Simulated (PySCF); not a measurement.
**SiH4 (silane): PBE0/STO-3G**

What is the energy change on altering one bond length of SiH4 (silane) at PBE0/STO-3G? 

Program for the calculation: PySCF 2.14.0.

9 further runs of the same task are left out: 9 set aside as unsound or not needed.

**Experimental background.**

All values here are for the gas-phase molecule and come from reference works, so they suit general comparison rather than fine tests. The Si–H bond length is given as 1.480 ± 0.005 Å [3], with 1.479 Å [1] and 1.481 Å [2] beside it.

The vibrational fundamentals include the symmetric stretch ν₁ (a₁) at 2187.0 cm⁻¹, the antisymmetric stretch ν₃ (t₂) at 2190.6 cm⁻¹ and the bend ν₄ (t₂) at 914.2 cm⁻¹ [7]. Anharmonicity puts the observed stretches roughly 80 cm⁻¹ below harmonic frequencies, far more than the gap between the two.

The standard enthalpy of formation of the gas is 34.3 kJ/mol [4]; another compilation gives 8.2 kcal/mol at 298.15 K [6], which is the same value within rounding. Relative to a static reaction energy from solid silicon and H₂, zero-point motion raises the enthalpy by about 20 kJ/mol, and thermal terms at room temperature lower it by about 10 kJ/mol.

The first ionisation energy is 11.00 ± 0.02 eV [10]. This corresponds to the adiabatic threshold; vertical ionisation lies more than 1 eV higher, because the cation distorts strongly from the tetrahedral shape.

For the Si 2p core level, Rydberg series limits in soft X-ray absorption lie at 107.2 eV (2p₃/₂) and 107.8 eV (2p₁/₂) [9]. The difference of 0.6 eV is the spin-orbit splitting. Photoelectron spectroscopy gives a Si 2p binding energy of 107.1 eV [12], slightly below both limits.

Gas-kinetic measurements give Arrhenius activation energies for hydrogen abstraction. For attack by CF₃ they are 4.9 kcal/mol with SiH₄ and 6.0 kcal/mol with SiD₄; for CH₃ they are 6.9 and 8.2 kcal/mol [8]. Deuteration thus raises the activation energy by 1.1 and 1.3 kcal/mol, in the direction expected from the lower zero-point energy of the Si–D bond. These are fitted rate parameters, not classical barrier heights.

The remaining values are less secure. The bend ν₂ (e) is listed at 974.6 cm⁻¹ [7], a little above the usual value of about 970 cm⁻¹. Stretching frequencies of 2180 cm⁻¹ (symmetric) and 2183 cm⁻¹ (antisymmetric) [1] are old and several cm⁻¹ too low. A formation enthalpy of 30.54 kJ/mol [5] is likewise an older figure, below the now usual 34 kJ/mol. The average dipole polarizability of 5.44 × 10⁻²⁴ cm³ [11] is unusually high, the usual value being about 4.8 × 10⁻²⁴ cm³.

Sources

[1] a printed reference work, on XH stretching frequencies of simple hydrides
[2] a printed reference work, on equilibrium geometries of small hydride molecules
[3] a printed reference work, on bond lengths and angles of inorganic molecules
[4] a printed reference work, on standard thermodynamic data of inorganic substances
[5] a printed reference work, on standard thermochemical data of inorganic and organic substances
[6] a printed reference work, on standard thermochemical properties of inorganic compounds
[7] a printed reference work, on vibrational frequencies of small polyatomic molecules
[8] a printed reference work, on gas-phase hydrogen abstraction by radicals from silanes
[9] a printed reference work, on synchrotron absorption and photoionization spectroscopy of molecules
[10] a printed reference work, on ionisation energies of gas-phase atoms and small molecules
[11] a printed reference work, on average electric dipole polarizabilities of molecules
[12] a printed reference work, on core-level binding energies from photoelectron spectroscopy

The runs below aren't set against these values.

## 1. The molecule

SiH4 has 5 atoms, charge 0, and is taken as a singlet. SMILES: `[SiH4]`. The coordinates come from a PBE0-D4/def2-TZVP relaxation.

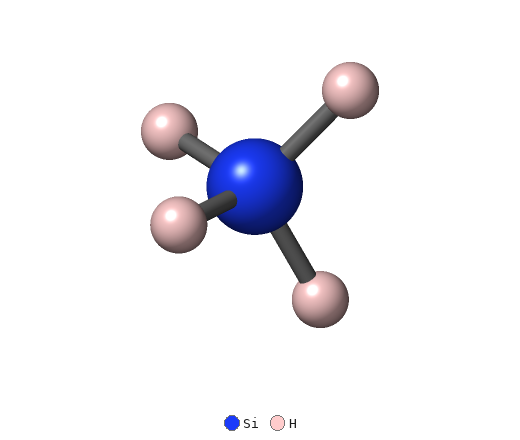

The structure, seen from a chosen angle (silicon blue, hydrogen pink).

## 2. A single-point energy at PBE0/STO-3G

The input, job.py:

```python
from pyscf import gto, dft

mol = gto.M(
    atom='''
Si     0.000000     0.000000    -0.000189
H      1.828499    -1.300887     1.683557
H     -2.515225     0.084849     1.239660
H     -0.198610    -1.398964    -2.423763
H      0.885337     2.615003    -0.499266
''',
    unit='bohr',
    max_memory=1860,
    spin=0,
    basis='sto-3g',
    verbose=3,
)

mf = dft.RKS(mol)
mf.xc = 'pbe0'
mf.grids.level = 5
mf.conv_tol = 1e-10
mf.kernel()
if not mf.converged:
    mf = mf.newton().run(mf.mo_coeff, mf.mo_occ)

e_final = mf.e_tot
print('Final energy', e_final)
```

Launch:

```bash
OMP_NUM_THREADS=1 python job.py
```

Log:

```text
converged SCF energy = -288.390470450511
Final energy -288.39047045051126
```

Run time: 1.6 s. Hardware: 1 thread of Arm Neoverse V1, shared host; peak memory 0.17 GiB.

## 3. The distorted shape

The input, geometry.xyz:

```xyz
5

Si    -0.093712    -0.276795     0.052727
H      0.873888    -0.965195     0.943727
H     -1.424712    -0.231895     0.708827
H     -0.198812    -1.017095    -1.229773
H      0.468500     1.383800    -0.264200
```

The input, job.py:

```python
from pyscf import gto, dft

molecule = gto.M(
    atom='geometry.xyz',
    charge=0,
    verbose=3,
    max_memory=1860,
    basis='sto-3g',
)

myscf = dft.RKS(molecule)
myscf.xc = 'pbe0'
myscf.conv_tol = 1e-10
myscf.grids.level = 5
myscf.kernel()
if not myscf.converged:
    myscf = myscf.newton().run(myscf.mo_coeff, myscf.mo_occ)

etot = myscf.e_tot
print('Final energy', etot)
```

Launch:

```bash
OMP_NUM_THREADS=1 python job.py
```

Log:

```text
converged SCF energy = -288.353812626307
Final energy -288.35381262630705
```

Run time: 1.7 s. Hardware: 1 thread of Arm Neoverse V1, shared host; peak memory 0.17 GiB.

## 4. Results

Level: PBE0/STO-3G.

```
                                                          quantity          value
                                         first shape: total energy  -288.39047 Eh
                                        first shape: dipole moment         0.00 D
                                          first shape: HOMO energy       -8.09 eV
                                          first shape: LUMO energy        8.76 eV
                                        first shape: HOMO–LUMO gap       16.86 eV
                                     distorted shape: total energy  -288.35381 Eh
                                    distorted shape: dipole moment         0.21 D
                                      distorted shape: HOMO energy       -6.94 eV
                                      distorted shape: LUMO energy        5.61 eV
                                    distorted shape: HOMO–LUMO gap       12.54 eV
energy change with the Si1–H5 bond stretched from 1.485 to 1.782 Å       0.998 eV
```

**Reading.** With the Si1–H5 bond stretched from 1.485 to 1.782 Å the energy rises by 1.00 eV (23.0 kcal/mol). The first shape isn't relaxed at this level, so the change isn't measured from a minimum. The minimal basis adds a large error of its own. Mulliken charges (first shape) run from -0.11 on H2 to +0.46 on Si1; they depend strongly on the basis.
